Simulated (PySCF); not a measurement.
**AsF3 (arsenic trifluoride) at wB97M-V/cc-pVDZ**

What is the vertical singlet–triplet gap of AsF3 (arsenic trifluoride) at wB97M-V/cc-pVDZ? The job is set up through a Python script.

Program for the calculation: PySCF 2.14.0.

2 further runs of the same task are left out: 2 set aside as unsound or not needed. Runs told in other sessions of the task aren't counted.

**Experimental background.**

Arsenic trifluoride is a pyramidal molecule of C₃ᵥ symmetry. The values below are for the gas and are taken from reference works.

The As–F bond length is given as 1.706 Å [8], as 1.710 Å from electron diffraction and microwave work [7], and, in an older value, as 1.712 ± 0.005 Å [9]. The F–As–F angle is given as 95.8° [5], 95.9°, again from electron diffraction and microwave work [7], and 96.2° [6]. These values span 0.006 Å and 0.4°. A rotational constant of 0.1961011 cm⁻¹ is listed [10]; its size matches B, for rotation about an axis perpendicular to the threefold axis. Arsenic and fluorine each have a single stable isotope, so it refers to one isotopologue.

The vibrational frequencies are 738.5 cm⁻¹ for the symmetric stretch ν₁ (A₁), 336.8 cm⁻¹ for the symmetric bend ν₂ (A₁), 698.8 cm⁻¹ for the degenerate stretch ν₃ (E) and 262.0 cm⁻¹ for the degenerate bend ν₄ (E) [4]. Anharmonicity places observed stretching fundamentals below the harmonic frequencies, here by roughly 1%, which is far more than the last quoted digit.

The electric dipole moment is 2.59 ± 0.05 D [3]. In the ultraviolet photoelectron spectrum the first band, assigned to ionisation from an a₁ orbital, has a vertical energy of 13.00 eV [11].

The enthalpy of formation of the gas from the elements is −187.80 kcal/mol at 298 K and −186.82 kcal/mol at 0 K [2]. An older compilation gives −218.3 kcal/mol at 25 °C [1]; this is about 30 kcal/mol more negative than the usual value, near −188 kcal/mol, and is doubtful. Zero-point energy is greater in the molecule than in the elements from which it forms, so a static reaction energy should be more negative than the 0 K enthalpy, by roughly 2 kcal/mol.

Sources

[1] a printed reference work, on standard heats of formation of inorganic compounds
[2] a printed reference work, on standard thermochemical data for arsenic and barium compounds
[3] a printed reference work, on gas-phase electric dipole moments of inorganic molecules
[4] a printed reference work, on vibrational frequencies of pyramidal inorganic molecules and ions
[5] a printed reference work, on bond angles and electron pair repulsion in molecules
[6] a printed reference work, on shapes of AB3 molecules and bond angles
[7] a printed reference work, on gas-phase structures of small inorganic molecules
[8] a printed reference work, on bond lengths and angles of gas-phase molecules
[9] a printed reference work, on bonding and structure of organoarsenic and organoantimony compounds
[10] a printed reference work, on rotational constants and geometries of four-atomic molecules
[11] a printed reference work, on ultraviolet photoelectron ionization energies of small molecules

This is context; the session makes no direct comparison.

## 1. The system as given

AsF3 has 4 atoms, charge 0, and is taken as a singlet. SMILES: `F[As](F)F`. Geometry: a GFN2-xTB relaxation, a rough one for these elements and not checked as a minimum.

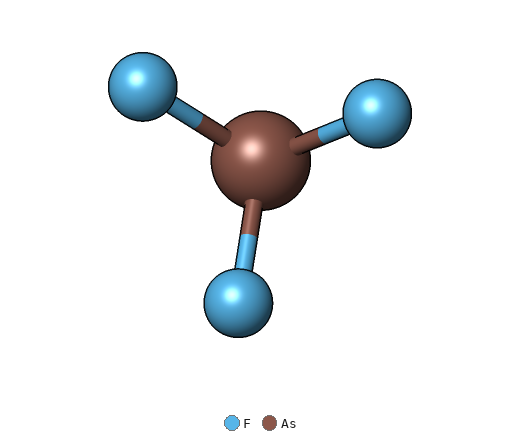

The structure, seen from a chosen angle (fluorine blue, arsenic brown).

## 2. The energy at wB97M-V/cc-pVDZ

Contents of input.py:

```python
from pyscf import gto, dft

mol = gto.Mole()
mol.atom = 'F -0.422490 0.400770 1.336680; As -0.493240 -0.488210 -0.134190; F 1.191490 -0.833320 -0.106760; F -0.275770 0.920760 -1.095730'
mol.basis = 'cc-pvdz'
mol.verbose = 4
mol.spin = 0
mol.max_memory = 1860
mol.build()

mf = dft.RKS(mol, xc='wb97m-v')
mf.nlcgrids.level = 1
mf.grids.level = 5
mf.conv_tol = 1e-10
mf.kernel()
if not mf.converged:
    mf = mf.newton().run(mf.mo_coeff, mf.mo_occ)

e_final = mf.e_tot
print('Final energy', e_final)
```

Launch:

```bash
OMP_NUM_THREADS=1 python input.py
```

Log:

```text
PySCF version 2.14.0

[INPUT] num. atoms = 4
[INPUT] num. electrons = 60
[INPUT] charge = 0
[INPUT] spin (= nelec alpha-beta = 2S) = 0
[INPUT] symmetry False subgroup None
[INPUT] Mole.unit = angstrom
[INPUT] Symbol           X                Y                Z      unit          X                Y                Z       unit  Magmom
[INPUT]  1 F     -0.422490000000   0.400770000000   1.336680000000 AA   -0.798390390367   0.757345538942   2.525959116184 Bohr   0.0
[INPUT]  2 As    -0.493240000000  -0.488210000000  -0.134190000000 AA   -0.932088513680  -0.922583191274  -0.253582348655 Bohr   0.0
[INPUT]  3 F      1.191490000000  -0.833320000000  -0.106760000000 AA    2.251589780158  -1.574746574123  -0.201747161059 Bohr   0.0
[INPUT]  4 F     -0.275770000000   0.920760000000  -1.095730000000 AA   -0.521129773371   1.739984226455  -2.070629606470 Bohr   0.0

[... 70 lines left out ...]
converged SCF energy = -2535.25836450298
Final energy -2535.2583645029845
```

Run time: 42 s. Hardware: 1 thread of Arm Neoverse V2, shared host; peak memory 0.37 GiB.

## 3. The triplet at the same level

Contents of job.py:

```python
from pyscf import gto, dft

molecule = gto.M(
    atom=[
    ('F', (-0.422490, 0.400770, 1.336680)),
    ('As', (-0.493240, -0.488210, -0.134190)),
    ('F', (1.191490, -0.833320, -0.106760)),
    ('F', (-0.275770, 0.920760, -1.095730)),
],
    max_memory=1860,
    spin=2,
    verbose=3,
    basis='cc-pvdz',
)

mf = dft.UKS(molecule, xc='wb97m-v')
mf.conv_tol = 1e-10
mf.nlcgrids.level = 1
mf.grids.level = 5
mf.kernel()
if not mf.converged:
    mf = mf.newton().run(mf.mo_coeff, mf.mo_occ)

energy = mf.e_tot
print('Final energy', energy)
```

Launch:

```bash
OMP_NUM_THREADS=1 python job.py
```

Log:

```text
WARN: HOMO -0.0212216567397419 >= LUMO -0.378529912120581

converged SCF energy = -2535.02585668694  <S^2> = 2.0050991  2S+1 = 3.0033975
Final energy -2535.025856686939
```

Run time: 2.1 min. Hardware: 1 thread of Arm Neoverse V2, shared host; peak memory 0.41 GiB.

## 4. Outcome

Level: wB97M-V/cc-pVDZ.

```
                                        quantity           value
                           singlet: total energy  -2535.25836 Eh
                          singlet: dipole moment          2.93 D
                            singlet: HOMO energy       -12.03 eV
                            singlet: LUMO energy         1.31 eV
                          singlet: HOMO–LUMO gap        13.34 eV
                           triplet: total energy  -2535.02586 Eh
                          triplet: dipole moment          2.59 D
     triplet: HOMO energy (highest over α and β)        -5.73 eV
      triplet: LUMO energy (lowest over α and β)        -4.95 eV
                                   triplet: ⟨S²⟩           2.005
vertical energy of the triplet above the singlet        6.327 eV
```

What this shows: At this shape the triplet lies 6.33 eV (610 kJ/mol) above the singlet. Mulliken charges (triplet) run from -0.29 on F3 to +0.85 on As2; they depend strongly on the basis.
